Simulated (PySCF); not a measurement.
# P2 (diphosphorus): a first try and a second

Aim: a single-point energy of P2 (diphosphorus) at SVWN5/6-311G (sfX2C, ddCOSMO acetonitrile).

The calculation is run with PySCF 2.14.0.

4 further runs of the same task are left out: 1 that didn't finish, 3 set aside as unsound or not needed.

**What is known from experiment.**

Diphosphorus, P₂: measured properties of the free molecule

All the values here are for P₂ in the gas and are taken from reference works.

Spectroscopy gives the geometry and the vibration of the molecule in its electronic ground state, X ¹Σg⁺. Ultraviolet spectroscopy puts the equilibrium P–P distance at 1.8931 Å [8]. Other compiled equilibrium distances are 1.8939 Å [5] and 1.89 Å [7], so the two more closely quoted lengths differ by 0.0008 Å. The harmonic vibrational constant ωₑ is given as 780.89 cm⁻¹ [5] and 780.8 cm⁻¹ [7]. Both are harmonic constants, to be compared with a calculated harmonic frequency; the observed fundamental lies a few cm⁻¹ lower because the bond is anharmonic.

Ionisation of the neutral molecule requires 10.53 eV [9] or 10.56 eV [7], a difference of 0.03 eV.

For dissociation into two phosphorus atoms, the energy D₀ of the ground state is 5.031 eV [5]. A second compilation gives a dissociation energy of 5.03 eV [6], and a third gives a P–P bond energy of 117 kcal/mol [4], or about 5.1 eV. D₀ is counted from the lowest vibrational level, so the well depth from a static calculation has to be reduced by the zero-point energy, about 0.05 eV, before the two are compared.

Thermochemical data give the enthalpy of formation of the gas from white phosphorus. The compiled values are 144.0 ± 2 kJ/mol at 298.15 K [3] and 143.65 ± 2.1 kJ/mol [1], which agree well within their uncertainties. An older value, 33.82 kcal/mol at 298.15 K [2], is lower by roughly 2 kJ/mol. White phosphorus is not the most stable form of the element, and a calculation that takes black phosphorus as its reference should give a larger enthalpy of formation.

Sources

[1] a printed reference work, on standard thermodynamic properties of minerals and elements
[2] a printed reference work, on heats and free energies of formation of compounds
[3] a printed reference work, on standard thermochemical values of elements and compounds
[4] a printed reference work, on lone pairs, electronegativity and diatomic bond energies
[5] a printed reference work, on spectroscopic constants of diatomic molecules
[6] a printed reference work, on electron affinities and diatomic molecule dissociation energies
[7] a printed reference work, on atomic polarizabilities and spectroscopic constants of diatomic molecules
[8] a printed reference work, on gas-phase molecular structures of inorganic molecules
[9] a printed reference work, on ionic radii, ionisation potentials and electron affinities

The runs below aren't set against these values.

### 1 The system as given

The species is P2 (2 atoms), meant as a singlet with charge 0. As SMILES, `P#P`. The bond length is the measured one.

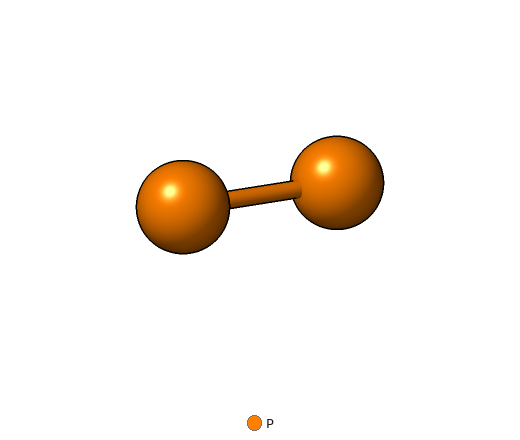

Viewed from a chosen angle; phosphorus orange.

### 2 The input as first written

Input file start.xyz:

```xyz
2

P      0.000000     0.000000     0.000000
P      0.000000     0.300000     0.200000
```

Input file calc.py:

```python
# diphosphorus
import pyscf.grad
from pyscf import gto, dft, solvent
from pyscf.pbc.tools.pyscf_ase import PySCF, ase_atoms_to_pyscf
from ase.io import read

atoms = read('start.xyz')

mol = gto.Mole()
mol.atom = ase_atoms_to_pyscf(atoms)
mol.basis = '6-311g'
mol.verbose = 4
mol.max_memory = 1860
mol.build()

mf = dft.RKS(mol)
mf.xc = 'svwn'
mf = mf.sfx2c1e()
mf = mf.ddCOSMO()
mf.with_solvent.eps = 35.688  # acetonitrile
mf.max_cycle = 91
atoms.calc = PySCF(method=mf)

e_ev = atoms.get_potential_energy()
print('energy %.6f eV' % e_ev)
```

Started as:

```console
$ OMP_NUM_THREADS=1 python calc.py
```

What it wrote:

```text
PySCF version 2.14.0

[INPUT] num. atoms = 2
[INPUT] num. electrons = 30
[INPUT] charge = 0
[INPUT] spin (= nelec alpha-beta = 2S) = 0
[INPUT] symmetry False subgroup None
[INPUT] Mole.unit = angstrom
[INPUT] Symbol           X                Y                Z      unit          X                Y                Z       unit  Magmom
[INPUT]  1 P      0.000000000000   0.000000000000   0.000000000000 AA    0.000000000000   0.000000000000   0.000000000000 Bohr   0.0
[INPUT]  2 P      0.000000000000   0.300000000000   0.200000000000 AA    0.000000000000   0.566917837370   0.377945224913 Bohr   0.0

[... 67 lines left out ...]
WARN: HOMO -0.175467562862269 == LUMO -0.1754628141016
[... 10 lines left out ...]
Solvent Energy = -0.0125900679845594
[... 11 lines left out ...]
Solvent Energy = -0.0197944831050885
[... 11 lines left out ...]
Solvent Energy = -0.0180016172677295
[... 11 lines left out ...]
WARN: HOMO -0.0214856552621869 == LUMO -0.0213034530943931
[... 8 lines left out ...]
Solvent Energy = -0.0186452597935779
[... 11 lines left out ...]
Solvent Energy = -0.018548836381355
[... 11 lines left out ...]
Solvent Energy = -0.0185063423103646
[... 5 lines left out ...]
SCF not converged.
SCF energy = -626.194442979993
[... 7 lines left out ...]
RuntimeError: <pyscf.solvent._attach_solvent.ddCOSMOsfX2C1eRKS object> not converged
```

It took 14 s on 1 thread of Arm Neoverse V1, shared host; peak memory 0.18 GiB.

### 3 What went wrong

No converged result was reached.

The telling line is `RuntimeError: <pyscf.solvent._attach_solvent.ddCOSMOsfX2C1eRKS object> not converged`. What is wrong: two atoms lie on top of or far too near each other. As the program read them, the closest atoms are 0.36 Å apart, against 1.89 Å in the sound input.

### 4 Try two

Input file start.xyz:

```xyz
2

P      0.000000     0.000000     0.000000
P      0.000000     0.000000     1.893400
```

Input file job.py:

```python
import pyscf.grad
from pyscf import gto, dft, solvent
from pyscf.pbc.tools.pyscf_ase import PySCF, ase_atoms_to_pyscf
from ase.io import read

atoms = read('start.xyz')

molecule = gto.M(
    atom=ase_atoms_to_pyscf(atoms),
    verbose=4,
    basis='6-311g',
    max_memory=1860,
)

mf = dft.RKS(molecule)
mf.xc = 'svwn'
mf = mf.x2c()
mf = mf.ddCOSMO()
mf.with_solvent.eps = 35.688  # acetonitrile
atoms.calc = PySCF(method=mf)

e_ev = atoms.get_potential_energy()
print('energy %.6f eV' % e_ev)
```

Started as:

```console
$ OMP_NUM_THREADS=1 python job.py
```

What it wrote:

```text
PySCF version 2.14.0

[INPUT] num. atoms = 2
[INPUT] num. electrons = 30
[INPUT] charge = 0
[INPUT] spin (= nelec alpha-beta = 2S) = 0
[INPUT] symmetry False subgroup None
[INPUT] Mole.unit = angstrom
[INPUT] Symbol           X                Y                Z      unit          X                Y                Z       unit  Magmom
[INPUT]  1 P      0.000000000000   0.000000000000   0.000000000000 AA    0.000000000000   0.000000000000   0.000000000000 Bohr   0.0
[INPUT]  2 P      0.000000000000   0.000000000000   1.893400000000 AA    0.000000000000   0.000000000000   3.578007444251 Bohr   0.0

[... 64 lines left out ...]
Solvent Energy = -0.000175516129112027
[... 3 lines left out ...]
Solvent Energy = -0.00102485526052361
[... 3 lines left out ...]
Solvent Energy = -0.0007726761195852
[... 3 lines left out ...]
Solvent Energy = -0.000814588881248645
[... 3 lines left out ...]
Solvent Energy = -0.000817750832310858
[... 3 lines left out ...]
Solvent Energy = -0.000817969123768941
[... 3 lines left out ...]
Solvent Energy = -0.000817804709338981
[... 3 lines left out ...]
Solvent Energy = -0.000817808564504361
[... 3 lines left out ...]
Solvent Energy = -0.00081780854317702
[... 1 line left out ...]
converged SCF energy = -681.646653544421
energy -18548.550219 eV
```

Run time: 2.7 s. Hardware: 1 thread of Arm Neoverse V1, shared host; peak memory 0.18 GiB.

### 5 Results

Level: SVWN5/6-311G (sfX2C, ddCOSMO acetonitrile).

```
                  quantity          value
              total energy  -681.64665 Eh
             dipole moment         0.00 D
               HOMO energy       -7.16 eV
               LUMO energy       -3.44 eV
             HOMO–LUMO gap        3.73 eV
solvent term in the energy    -2.1 kJ/mol
```
